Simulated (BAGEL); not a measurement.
# SiH4 (SMILES [H][Si]([H])([H])[H]) at CASPT2(8,8)/cc-pVTZ (density fitting with cc-pvqz-jkfit)

What is the vertical ionisation energy of SiH4 at CASPT2(8,8)/cc-pVTZ (density fitting with cc-pvqz-jkfit)? 

The calculation is run with BAGEL 1.2.2.

2 further runs of the same task are left out: 2 set aside as unsound or not needed.

**What is known from experiment.**

All values here are for the gas-phase molecule and come from reference works, so they suit general comparison rather than fine tests. The Si–H bond length is given as 1.480 ± 0.005 Å [3], with 1.479 Å [1] and 1.481 Å [2] beside it.

The vibrational fundamentals include the symmetric stretch ν₁ (a₁) at 2187.0 cm⁻¹, the antisymmetric stretch ν₃ (t₂) at 2190.6 cm⁻¹ and the bend ν₄ (t₂) at 914.2 cm⁻¹ [7]. Anharmonicity puts the observed stretches roughly 80 cm⁻¹ below harmonic frequencies, far more than the gap between the two.

The standard enthalpy of formation of the gas is 34.3 kJ/mol [4]; another compilation gives 8.2 kcal/mol at 298.15 K [6], which is the same value within rounding. Relative to a static reaction energy from solid silicon and H₂, zero-point motion raises the enthalpy by about 20 kJ/mol, and thermal terms at room temperature lower it by about 10 kJ/mol.

The first ionisation energy is 11.00 ± 0.02 eV [10]. This corresponds to the adiabatic threshold; vertical ionisation lies more than 1 eV higher, because the cation distorts strongly from the tetrahedral shape.

For the Si 2p core level, Rydberg series limits in soft X-ray absorption lie at 107.2 eV (2p₃/₂) and 107.8 eV (2p₁/₂) [9]. The difference of 0.6 eV is the spin-orbit splitting. Photoelectron spectroscopy gives a Si 2p binding energy of 107.1 eV [12], slightly below both limits.

Gas-kinetic measurements give Arrhenius activation energies for hydrogen abstraction. For attack by CF₃ they are 4.9 kcal/mol with SiH₄ and 6.0 kcal/mol with SiD₄; for CH₃ they are 6.9 and 8.2 kcal/mol [8]. Deuteration thus raises the activation energy by 1.1 and 1.3 kcal/mol, in the direction expected from the lower zero-point energy of the Si–D bond. These are fitted rate parameters, not classical barrier heights.

The remaining values are less secure. The bend ν₂ (e) is listed at 974.6 cm⁻¹ [7], a little above the usual value of about 970 cm⁻¹. Stretching frequencies of 2180 cm⁻¹ (symmetric) and 2183 cm⁻¹ (antisymmetric) [1] are old and several cm⁻¹ too low. A formation enthalpy of 30.54 kJ/mol [5] is likewise an older figure, below the now usual 34 kJ/mol. The average dipole polarizability of 5.44 × 10⁻²⁴ cm³ [11] is unusually high, the usual value being about 4.8 × 10⁻²⁴ cm³.

Sources

[1] a printed reference work, on XH stretching frequencies of simple hydrides
[2] a printed reference work, on equilibrium geometries of small hydride molecules
[3] a printed reference work, on bond lengths and angles of inorganic molecules
[4] a printed reference work, on standard thermodynamic data of inorganic substances
[5] a printed reference work, on standard thermochemical data of inorganic and organic substances
[6] a printed reference work, on standard thermochemical properties of inorganic compounds
[7] a printed reference work, on vibrational frequencies of small polyatomic molecules
[8] a printed reference work, on gas-phase hydrogen abstraction by radicals from silanes
[9] a printed reference work, on synchrotron absorption and photoionization spectroscopy of molecules
[10] a printed reference work, on ionisation energies of gas-phase atoms and small molecules
[11] a printed reference work, on average electric dipole polarizabilities of molecules
[12] a printed reference work, on core-level binding energies from photoelectron spectroscopy

This is context; the session makes no direct comparison.

### Step 1. The molecule

The species is SiH4 (5 atoms), meant as a singlet with charge 0. As SMILES, `[H][Si]([H])([H])[H]`. The coordinates come from a GFN2-xTB relaxation.

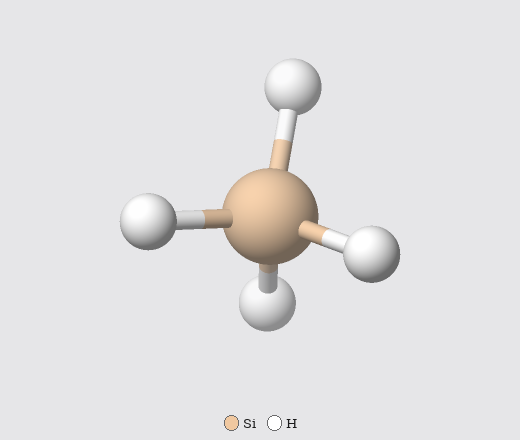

Viewed from a chosen angle; silicon light orange, hydrogen white.

### Step 2. A single-point energy at CASPT2(8,8)/cc-pVTZ (density fitting with cc-pvqz-jkfit)

input.json reads:

```json
{ "bagel" : [

{
  "title" : "molecule",
  "basis" : "cc-pvtz.json",
  "df_basis" : "cc-pvqz-jkfit",
  "angstrom" : true,
  "geometry" : [
    { "atom" : "Si", "xyz" : [    0.000060,   -0.000040,    0.000090 ] },
    { "atom" : "H", "xyz" : [    0.011300,   -0.019430,    1.460880 ] },
    { "atom" : "H", "xyz" : [    1.373450,    0.011260,   -0.497760 ] },
    { "atom" : "H", "xyz" : [   -0.696580,    1.196700,   -0.465720 ] },
    { "atom" : "H", "xyz" : [   -0.688230,   -1.188490,   -0.497490 ] }
  ]
},
{ "title" : "hf" },
{ "title" : "casscf", "nstate" : 1, "nact" : 8, "nclosed" : 5, "maxiter" : 200, "natocc" : true },
{ "title" : "print", "file" : "orbitals.molden", "orbitals" : true },
{ "title" : "smith", "method" : "caspt2", "ms" : true, "xms" : true, "sssr" : true, "shift" : 0.0, "ncore" : 5 }

]}
```

The basis set cc-pVTZ is read from a file made from the Basis Set Exchange's data (not shown).

Run with:

```
$ BAGEL_NUM_THREADS=1 BAGEL input.json > input.out
```

Output:

```text
* using 1 threads per process

  ===============================================================
  ===============================================================

  *** Geometry ***

  { "atom" : "Si", "xyz" : [      0.000113,     -0.000076,      0.000170 ] },
  { "atom" : "H", "xyz" : [      0.021354,     -0.036717,      2.760663 ] },
  { "atom" : "H", "xyz" : [      2.595444,      0.021278,     -0.940630 ] },
  { "atom" : "H", "xyz" : [     -1.316345,      2.261435,     -0.880083 ] },
  { "atom" : "H", "xyz" : [     -1.300566,     -2.245921,     -0.940120 ] },

  Number of auxiliary basis functions:      352

  Since a DF basis is specified, we compute 2- and 3-index integrals:
    o Being stored without compression. Storage requirement is 0.023 GB

  Number of basis functions:       90
  Number of electrons      :       18

    * METHOD: MOLECULE                             0.28

  *** RHF ***

  === Nuclear Repulsion ===
    21.6157469465

      * DIIS with orbital gradients will be used.

  === RHF iteration (cc-pvtz.json) ===
      0       -291.21771841          0.01035135           0.05
      1       -291.25574326          0.00329443           0.05
      2       -291.26003217          0.00037378           0.05
      3       -291.26009963          0.00008583           0.05
      4       -291.26010307          0.00000940           0.05
      5       -291.26010311          0.00000124           0.05
      6       -291.26010311          0.00000016           0.05
      7       -291.26010311          0.00000001           0.05
      8       -291.26010311          0.00000000           0.04
    * SCF iteration converged.

    * Permanent dipole moment:
           (   -0.000138,     0.000126,    -0.000198) a.u.

    * METHOD: HF                                   0.58

  ---------------------------
      CASSCF calculation
  ---------------------------

    * nstate   :      1
    * nclosed  :      5
    * nact     :      8
    * nvirt    :     77
  === CASSCF iteration (cc-pvtz.json) ===

    * Using the second-order algorithm

      0  0      -291.26712590     6.63e-04      0.14

      1  0      -291.29321573     2.23e-03      0.56

      2  0      -291.31003338     7.20e-04      0.56

      3  0      -291.31321541     5.16e-04      0.59

      4  0      -291.31390563     4.49e-04      0.59

      5  0      -291.31410100     2.75e-04      0.65

      6  0      -291.31415401     1.48e-04      0.63

      7  0      -291.31416759     7.55e-05      0.62

      8  0      -291.31417095     3.75e-05      0.65

      9  0      -291.31417177     1.85e-05      0.65

     10  0      -291.31417196     9.03e-06      0.76

     11  0      -291.31417201     4.41e-06      0.78

     12  0      -291.31417202     2.15e-06      0.62

     13  0      -291.31417202     1.05e-06      0.56

     14  0      -291.31417202     5.13e-07      0.59

     15  0      -291.31417202     2.50e-07      0.56

     16  0      -291.31417202     1.22e-07      0.56

     17  0      -291.31417202     5.97e-08      0.57

     18  0      -291.31417202     2.91e-08      0.50

     19  0      -291.31417202     1.42e-08      0.58

     20  0      -291.31417202     6.92e-09      0.59

    * Second-order optimization converged. *

     guess   0:   closed 1111....             open ........

  === FCI iteration ===

      0  0      -291.25946589     4.09e-03      0.01
      1  0      -291.31229906     1.00e-03      0.01
      2  0      -291.31411041     1.95e-04      0.01
      3  0      -291.31417004     3.66e-05      0.00
      4  0      -291.31417196     5.90e-06      0.00
      5  0      -291.31417202     1.31e-06      0.00
      6  0      -291.31417202     3.04e-07      0.00
      7  0      -291.31417202     5.85e-08      0.00
      8  0      -291.31417202     1.41e-08      0.00
      9  0      -291.31417202     2.83e-09      0.00
     10  0      -291.31417202     4.67e-10      0.00
     11  0      -291.31417202     1.04e-10      0.00
     12  0 *    -291.31417202     1.64e-11      0.00

     * ci vector, state   0, <S^2> = -0.0000
       2222....     0.9816690598
       222..2..    -0.0502875753

    * METHOD: CASSCF                              12.53

    * METHOD: PRINT                                0.02

  === SMITH program ===

    * freezing 5 orbitals

    * Approximate memory requirement for SMITH calulation per MPI process:
      o Storage requirement for T-amplitude, lambda, and residual is 0.01 GB
      o Storage requirement for MO integrals is 0.00 GB
    * Calculating and saving rdm4f

    * Zeroth order energy : state  0       -4.2655032245

    * CASPT2 iteration is performed using redundant basis

      ---- iteration ----

        0    -0.09819351     0.00643254      0.46
        1    -0.09976908     0.00103390      0.45
        2    -0.09982871     0.00014723      0.46
        3    -0.09982946     0.00002366      0.46
        4    -0.09982950     0.00000361      0.45
        5    -0.09982950     0.00000059      0.48

      -------------------

    * CASPT2 energy : state  0     -291.4140015228
        reference weight              0.9623534129

    * METHOD: SMITH                                5.68

  ===============================================================
```

It took 20 s on 1 thread of Intel Xeon at 2.50GHz (Skylake/Cascade Lake), shared host; peak memory 0.31 GiB.

### Step 3. The doublet cation

job.json reads:

```json
{ "bagel": [

{
  "title": "molecule",
  "basis": "cc-pvtz.json",
  "df_basis": "cc-pvqz-jkfit",
  "angstrom": true,
  "geometry": [
    { "atom": "Si", "xyz": [    0.000060,   -0.000040,    0.000090 ] },
    { "atom": "H", "xyz": [    0.011300,   -0.019430,    1.460880 ] },
    { "atom": "H", "xyz": [    1.373450,    0.011260,   -0.497760 ] },
    { "atom": "H", "xyz": [   -0.696580,    1.196700,   -0.465720 ] },
    { "atom": "H", "xyz": [   -0.688230,   -1.188490,   -0.497490 ] }
  ]
},
{ "title": "hf", "charge": 2 },
{ "title": "casscf", "nstate": 1, "nact": 8, "nclosed": 5, "charge": 1, "nspin": 1, "maxiter": 200, "natocc": true },
{ "title": "print", "file": "orbitals.molden", "orbitals": true },
{ "title": "smith", "method": "caspt2", "ms": true, "xms": true, "sssr": true, "shift": 0.0, "ncore": 5 }

]}
```

The basis set cc-pVTZ is read from a file made from the Basis Set Exchange's data (not shown).

Run with:

```
$ BAGEL_NUM_THREADS=1 BAGEL job.json > job.out
```

Output:

```text
* using 1 threads per process

  ===============================================================
  ===============================================================

  *** Geometry ***

  { "atom" : "Si", "xyz" : [      0.000113,     -0.000076,      0.000170 ] },
  { "atom" : "H", "xyz" : [      0.021354,     -0.036717,      2.760663 ] },
  { "atom" : "H", "xyz" : [      2.595444,      0.021278,     -0.940630 ] },
  { "atom" : "H", "xyz" : [     -1.316345,      2.261435,     -0.880083 ] },
  { "atom" : "H", "xyz" : [     -1.300566,     -2.245921,     -0.940120 ] },

  Number of auxiliary basis functions:      352

  Since a DF basis is specified, we compute 2- and 3-index integrals:
    o Being stored without compression. Storage requirement is 0.023 GB

  Number of basis functions:       90
  Number of electrons      :       18

    * METHOD: MOLECULE                             0.27

  *** RHF ***

  === Nuclear Repulsion ===
    21.6157469465

      * DIIS with orbital gradients will be used.

  === RHF iteration (cc-pvtz.json) ===
      0       -289.83281763          0.01745158           0.04
      1       -289.94208765          0.00461439           0.05
      2       -289.95050276          0.00203855           0.04
      3       -289.95513075          0.00198588           0.04
      4       -289.95753683          0.00218495           0.04
      5       -289.94701087          0.00140026           0.04
      6       -289.94569908          0.00128976           0.04
      7       -289.94567733          0.00032219           0.05
      8       -289.94571856          0.00025225           0.05
      9       -289.94572713          0.00007188           0.05
     10       -289.94573590          0.00006854           0.05
     11       -289.94573552          0.00006810           0.05
     12       -289.94573712          0.00006238           0.05
     13       -289.94574952          0.00006066           0.05
     14       -289.94579496          0.00004825           0.05
     15       -289.94582202          0.00003715           0.05
     16       -289.94582057          0.00002978           0.06
     17       -289.94582272          0.00000794           0.06
     18       -289.94582268          0.00000440           0.05
     19       -289.94582270          0.00000100           0.06
     20       -289.94582270          0.00000016           0.05
     21       -289.94582270          0.00000008           0.05
     22       -289.94582270          0.00000007           0.05
     23       -289.94582270          0.00000005           0.05
     24       -289.94582270          0.00000002           0.06
     25       -289.94582270          0.00000000           0.05
    * SCF iteration converged.

    * Permanent dipole moment:
           (    0.538303,    -0.924646,    -0.107240) a.u.

    * METHOD: HF                                   1.42

  ---------------------------
      CASSCF calculation
  ---------------------------

    * nstate   :      1
    * nclosed  :      5
    * nact     :      8
    * nvirt    :     77
  === CASSCF iteration (cc-pvtz.json) ===

    * Using the second-order algorithm

      0  0      -290.82023935     9.37e-03      0.17

      1  0      -290.85304588     1.76e-03      0.56

      2  0      -290.87058807     7.19e-04      0.62

      3  0      -290.87239647     3.30e-04      0.64

      4  0      -290.87255962     1.77e-04      0.53

      5  0      -290.87268214     1.37e-04      0.48

      6  0      -290.87285817     1.59e-04      0.54

      7  0      -290.87308106     1.81e-04      0.57

      8  0      -290.87328313     1.73e-04      0.50

      9  0      -290.87340646     1.35e-04      0.58

     10  0      -290.87346028     9.10e-05      0.62

     11  0      -290.87347917     5.60e-05      0.61

     12  0      -290.87348505     3.26e-05      0.55

     13  0      -290.87348677     1.85e-05      0.58

     14  0      -290.87348726     1.03e-05      0.54

     15  0      -290.87348740     5.65e-06      0.62

     16  0      -290.87348744     3.09e-06      0.60

     17  0      -290.87348745     1.69e-06      0.64

     18  0      -290.87348745     9.22e-07      0.63

     19  0      -290.87348746     5.03e-07      0.63

     20  0      -290.87348746     2.75e-07      0.61

     21  0      -290.87348746     1.50e-07      0.59

     22  0      -290.87348746     8.25e-08      0.62

     23  0      -290.87348746     4.57e-08      0.64

     24  0      -290.87348746     2.58e-08      0.58

     25  0      -290.87348746     1.53e-08      0.36

     26  0      -290.87348746     9.85e-09      0.39

    * Second-order optimization converged. *

     guess   0:   closed 111.....             open ...1....

  === FCI iteration ===

      0  0      -290.81301298     4.44e-03      0.00
      1  0      -290.86948909     1.32e-03      0.00
      2  0      -290.87312274     3.95e-04      0.00
      3  0      -290.87344387     1.08e-04      0.00
      4  0      -290.87347658     4.84e-05      0.00
      5  0      -290.87348487     2.52e-05      0.00
      6  0      -290.87348645     9.69e-06      0.00
      7  0      -290.87348703     9.88e-06      0.00
      8  0      -290.87348739     5.00e-06      0.00
      9  0      -290.87348745     1.73e-06      0.00
     10  0      -290.87348745     5.57e-07      0.00
     11  0      -290.87348746     1.53e-07      0.00
     12  0      -290.87348746     3.58e-08      0.00
     13  0      -290.87348746     1.03e-08      0.00
     14  0      -290.87348746     3.44e-09      0.00
     15  0      -290.87348746     1.04e-09      0.00
     16  0      -290.87348746     2.92e-10      0.00
     17  0      -290.87348746     1.38e-10      0.00
     18  0      -290.87348746     1.28e-10      0.00
     19  0 *    -290.87348746     6.45e-11      0.00

     * ci vector, state   0, <S^2> = 0.7500
       222a....    -0.9753015506
       22.a..2.    -0.0775063195
       2.2a.2..    -0.0605191218
       22.a...2    -0.0538555984
       2.2a2...    -0.0515035870

    * METHOD: CASSCF                              15.16

    * METHOD: PRINT                                0.02

  === SMITH program ===

    * freezing 5 orbitals

    * Approximate memory requirement for SMITH calulation per MPI process:
      o Storage requirement for T-amplitude, lambda, and residual is 0.01 GB
      o Storage requirement for MO integrals is 0.00 GB
    * Calculating and saving rdm4f

    * Zeroth order energy : state  0       -5.5235059872

    * CASPT2 iteration is performed using redundant basis

      ---- iteration ----

        0    -0.07364845     0.00443317      0.38
        1    -0.07447127     0.00060795      0.34
        2    -0.07449797     0.00007604      0.28
        3    -0.07449821     0.00001058      0.30
        4    -0.07449822     0.00000141      0.29
        5    -0.07449822     0.00000019      0.29

      -------------------

    * CASPT2 energy : state  0     -290.9479856777
        reference weight              0.9703629081

    * METHOD: SMITH                                3.73

  ===============================================================
```

It took 21 s on 1 thread of Intel Xeon at 2.50GHz (Skylake/Cascade Lake), shared host.

### Step 4. Summary of results

Level: CASPT2(8,8)/cc-pVTZ (density fitting with cc-pvqz-jkfit), 5 core orbitals frozen.

```
                                          quantity          value
                        singlet SiH4: total energy  -291.41400 Eh
                      doublet cation: total energy  -290.94799 Eh
vertical ionisation energy (to the doublet cation)      12.681 eV
```

**Reading.** Removing an electron at fixed nuclei costs 12.68 eV (1224 kJ/mol).
